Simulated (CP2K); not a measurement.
**MgF2 (SMILES [F][Mg][F]): PM6**

Aim: the energy change on altering one bond length of MgF2 at PM6, from 2 runs. 

The results are computed with CP2K 2026.2.

6 further runs of the same task are left out: 5 that didn't finish, 1 set aside as unsound or not needed.

**What is known from experiment.**

All the values below are compiled ones from reference works, and they serve as general checks rather than fine tests.

The standard enthalpy of formation of the gas from the elements is given as −723.5 kJ/mol [1]. An older compiled value, −182.9 kcal/mol at 298.15 K [2], is about 40 kJ/mol more negative. The first is the better reference, since it lies close to the modern value of about −174 kcal/mol and the second does not.

The mean Mg–F bond energy is listed as 131.3 kcal/mol [5]. This is half the energy of separating the molecule into atoms, not the energy needed to remove the first fluorine. It is also an old figure, some 8 kcal/mol above what modern thermochemistry gives.

The Mg–F bond length is 177 pm in the isolated molecule [6], an older value from electron diffraction at high temperature. It is suited only to a check to within a few picometres, and thermal motion makes it longer than the calculated equilibrium distance.

Two sets of vibrational frequencies refer to molecules held in a matrix. One, listed for a linear molecule, has the symmetric stretch at 550, the bend at 249 and the antisymmetric stretch at 842 cm⁻¹ [3]. The other, listed for a bent molecule, has 477, 240 and 840 cm⁻¹ [4]. The bent geometry, the 477 cm⁻¹ assignment and the assignment of the bend have all been disputed, so the antisymmetric stretch is the most useful of the three for comparison. Anharmonicity and the interaction with the matrix both tend to place its observed band below the harmonic frequency calculated for the free molecule.

Sources

[1] a printed reference work, on thermodynamic data and electrode potentials of magnesium compounds
[2] a printed reference work, on thermodynamic tables of gaseous halides and elements
[3] a printed reference work, on vibrational frequencies of triatomic metal halide molecules
[4] a printed reference work, on vibrational frequencies of triatomic metal halides
[5] a printed reference work, on polar covalence and bond energies of gaseous halides
[6] a printed reference work, on bonding and geometry of period 3 fluorides

This is context; the session makes no direct comparison.

## (1) The structure to begin with

MgF2 has 3 atoms, charge 0, and is taken as a singlet. SMILES: `[F][Mg][F]`. The shape is that of a PBE0-D4/def2-TZVP optimisation.

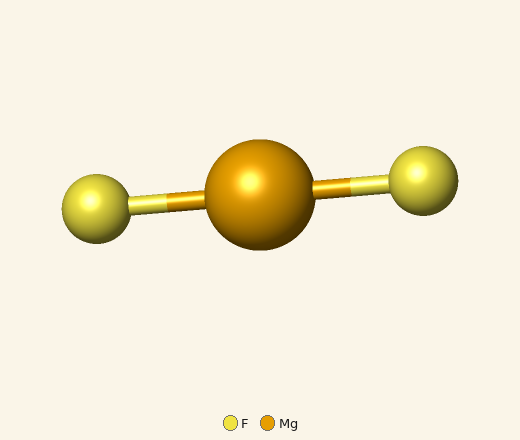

The structure, seen from a chosen angle (fluorine yellow, magnesium amber).

## (2) The energy at PM6

File molecule.xyz:

```xyz
3

F     -1.414800     0.734800    -0.700800
Mg    -0.003600    -0.021600    -0.004400
F      1.407500    -0.778000     0.691900
```

File qs.inp:

```
&global
  project qs
  run_type ENERGY
  print_level MEDIUM
&end global

&force_eval
  method QUICKSTEP
  &dft
    charge 0
    multiplicity 1
    # Quickstep
    &qs
      method PM6
      eps_default 1.0E-10
      &se
        &coulomb
          cutoff [angstrom] 50
          rc_range [angstrom] 0
        &end coulomb
        &exchange
          cutoff [angstrom] 50
          rc_range [angstrom] 0
        &end exchange
      &end se
    &end qs
    &poisson
      periodic NONE
      poisson_solver ANALYTIC
    &end poisson
    # SCF settings
    &scf
      scf_guess ATOMIC
      eps_scf 1.0E-07
      max_scf 100
      added_mos 4
      &diagonalization
        algorithm STANDARD
      &end diagonalization
      &mixing
        method DIRECT_P_MIXING
        alpha 0.4
      &end mixing
    &end scf
    # extra output
    &print
      &moments
        periodic F
        reference COM
        max_moment 1
      &end moments
      &mo ON
        energies T
        occupation_numbers T
        ndigits 6
        &each
          qs_scf 0
        &end each
        add_last NUMERIC
      &end mo
      &hirshfeld OFF
      &end hirshfeld
    &end print
  &end dft
  # atoms, cell and kinds
  &subsys
    &cell
      abc [angstrom] 10.8 9.5 9.4
      periodic NONE
    &end cell
    &topology
      coord_file_name molecule.xyz
      coord_file_format XYZ
      &center_coordinates
      &end center_coordinates
    &end topology
  &end subsys
&end force_eval
```

Command:

```bash
OMP_NUM_THREADS=1 cp2k.psmp -i qs.inp -o qs.out
```

Output:

```text
CP2K| version string:                                       CP2K version 2026.2
[...]
 GLOBAL| Method name                                                        CP2K
[...]
 GLOBAL| Run type                                                         ENERGY
[...]
                             - Atoms:                                          3
[...]
                             - Spherical basis functions:                     12
[...]
 Number of electrons:                                                         16
[...]
     1 P_Mix/Diag. 0.40E+00    0.0     0.48022885       -33.6694291624 -3.37E+01
[...]
    16 DIIS/Diag.  0.72E-08    0.0     0.00000003       -35.5457464602 -2.13E-14
  *** SCF run converged in    16 steps ***
  Core-core repulsion energy [eV]:                            367.85621840342736
  Core Hamiltonian energy [eV]:                             -1674.72491097428065
  Two-electron integral energy [eV]:                          679.23948234799298
  Electronic energy [eV]:                                   -1335.10516980028410
  Total energy [eV]:                                         -967.24895139685680
  Atomic reference energy [eV]:                               961.50433125649056
  Heat of formation [kcal/mol]:                              -132.47409801890475
[...]
 SE_DIPOLE| Moment [Debye]         -0.00026236      -0.00002016      -0.00028141
 SE_DIPOLE| Derivative [a.u.]       0.00000000       0.00000000       0.00000000
 ENERGY| Total FORCE_EVAL ( QS ) energy [hartree]            -35.545746460219384
[...]
```

Run time: 0.22 s. Hardware: 1 thread of Arm Neoverse V2, shared host.

## (3) The distorted shape, same level

File molecule.xyz:

```xyz
3

F     -2.543725     1.339901    -1.257903
Mg    -0.003600    -0.021600    -0.004400
F      1.407500    -0.778000     0.691900
```

File mol.inp:

```
&force_eval
 method Quickstep
 &dft
  charge 0
  multiplicity 1
  &qs
   method PM6
   eps_default 1.0E-10
   &se
    &coulomb
     cutoff [angstrom] 50
     rc_range [angstrom] 0
    &end coulomb
    &exchange
     cutoff [angstrom] 50
     rc_range [angstrom] 0
    &end exchange
   &end se
  &end qs
  &poisson
   periodic NONE
   poisson_solver ANALYTIC
  &end poisson
  &scf
   scf_guess ATOMIC
   eps_scf 1.0E-07
   max_scf 100
   added_mos 4
   &diagonalization
    algorithm STANDARD
   &end diagonalization
   &mixing
    method DIRECT_P_MIXING
    alpha 0.4
   &end mixing
  &end scf
  &print
   &moments
    periodic F
    reference COM
    max_moment 1
   &end moments
   &mo ON
    energies T
    occupation_numbers T
    ndigits 6
    &each
     qs_scf 0
    &end each
    add_last NUMERIC
   &end mo
   &hirshfeld OFF
   &end hirshfeld
  &end print
 &end dft
 &subsys
  &cell
   abc [angstrom] 12 10.1 9.9
   periodic NONE
  &end cell
  &topology
   coord_file_name molecule.xyz
   coord_file_format XYZ
   &center_coordinates
   &end center_coordinates
  &end topology
 &end subsys
&end force_eval

&global
 project_name mol
 run_type ENERGY
 print_level MEDIUM
&end global
```

Command:

```bash
OMP_NUM_THREADS=1 cp2k.psmp -i mol.inp -o mol.out
```

Output:

```text
CP2K| version string:                                       CP2K version 2026.2
[...]
 GLOBAL| Method name                                                        CP2K
[...]
 GLOBAL| Run type                                                         ENERGY
[...]
                             - Atoms:                                          3
[...]
                             - Spherical basis functions:                     12
[...]
 Number of electrons:                                                         16
[...]
     1 P_Mix/Diag. 0.40E+00    0.0     0.49019503       -33.7653917192 -3.38E+01
[...]
    19 DIIS/Diag.  0.49E-07    0.0     0.00000007       -35.3938107043 -4.26E-14
  *** SCF run converged in    19 steps ***
  Core-core repulsion energy [eV]:                            285.71698282036721
  Core Hamiltonian energy [eV]:                             -1685.85946655331145
  Two-electron integral energy [eV]:                          874.05582902442154
  Electronic energy [eV]:                                   -1248.83155204110062
  Total energy [eV]:                                         -963.11456922073342
  Atomic reference energy [eV]:                               961.50433125649056
  Heat of formation [kcal/mol]:                               -37.13297253720003
[...]
 SE_DIPOLE| Moment [Debye]         -4.59840619       2.46457525      -2.26937622
 SE_DIPOLE| Derivative [a.u.]       0.00000000       0.00000000       0.00000000
 ENERGY| Total FORCE_EVAL ( QS ) energy [hartree]            -35.393810704290260
[...]
```

It took 0.22 s on 1 thread of Arm Neoverse V2, shared host.

## (4) Outcome

At PM6:

| quantity | value |
| --- | --- |
| first shape: total energy | -35.54575 Eh |
| first shape: dipole moment | 0.00 D |
| first shape: HOMO energy | -13.09 eV |
| first shape: LUMO energy | -0.91 eV |
| first shape: HOMO–LUMO gap | 12.19 eV |
| first shape: heat of formation | -132.5 kcal/mol |
| distorted shape: total energy | -35.39381 Eh |
| distorted shape: dipole moment | 5.69 D |
| distorted shape: HOMO energy | -9.29 eV |
| distorted shape: LUMO energy | -3.40 eV |
| distorted shape: HOMO–LUMO gap | 5.89 eV |
| distorted shape: heat of formation | -37.1 kcal/mol |
| energy change with the F1–Mg2 bond stretched from 1.746 to 3.143 Å | 4.134 eV |

With the F1–Mg2 bond stretched from 1.746 to 3.143 Å the energy rises by 4.13 eV (95 kcal/mol). The first shape isn't relaxed at this level, so the change isn't measured from a minimum.
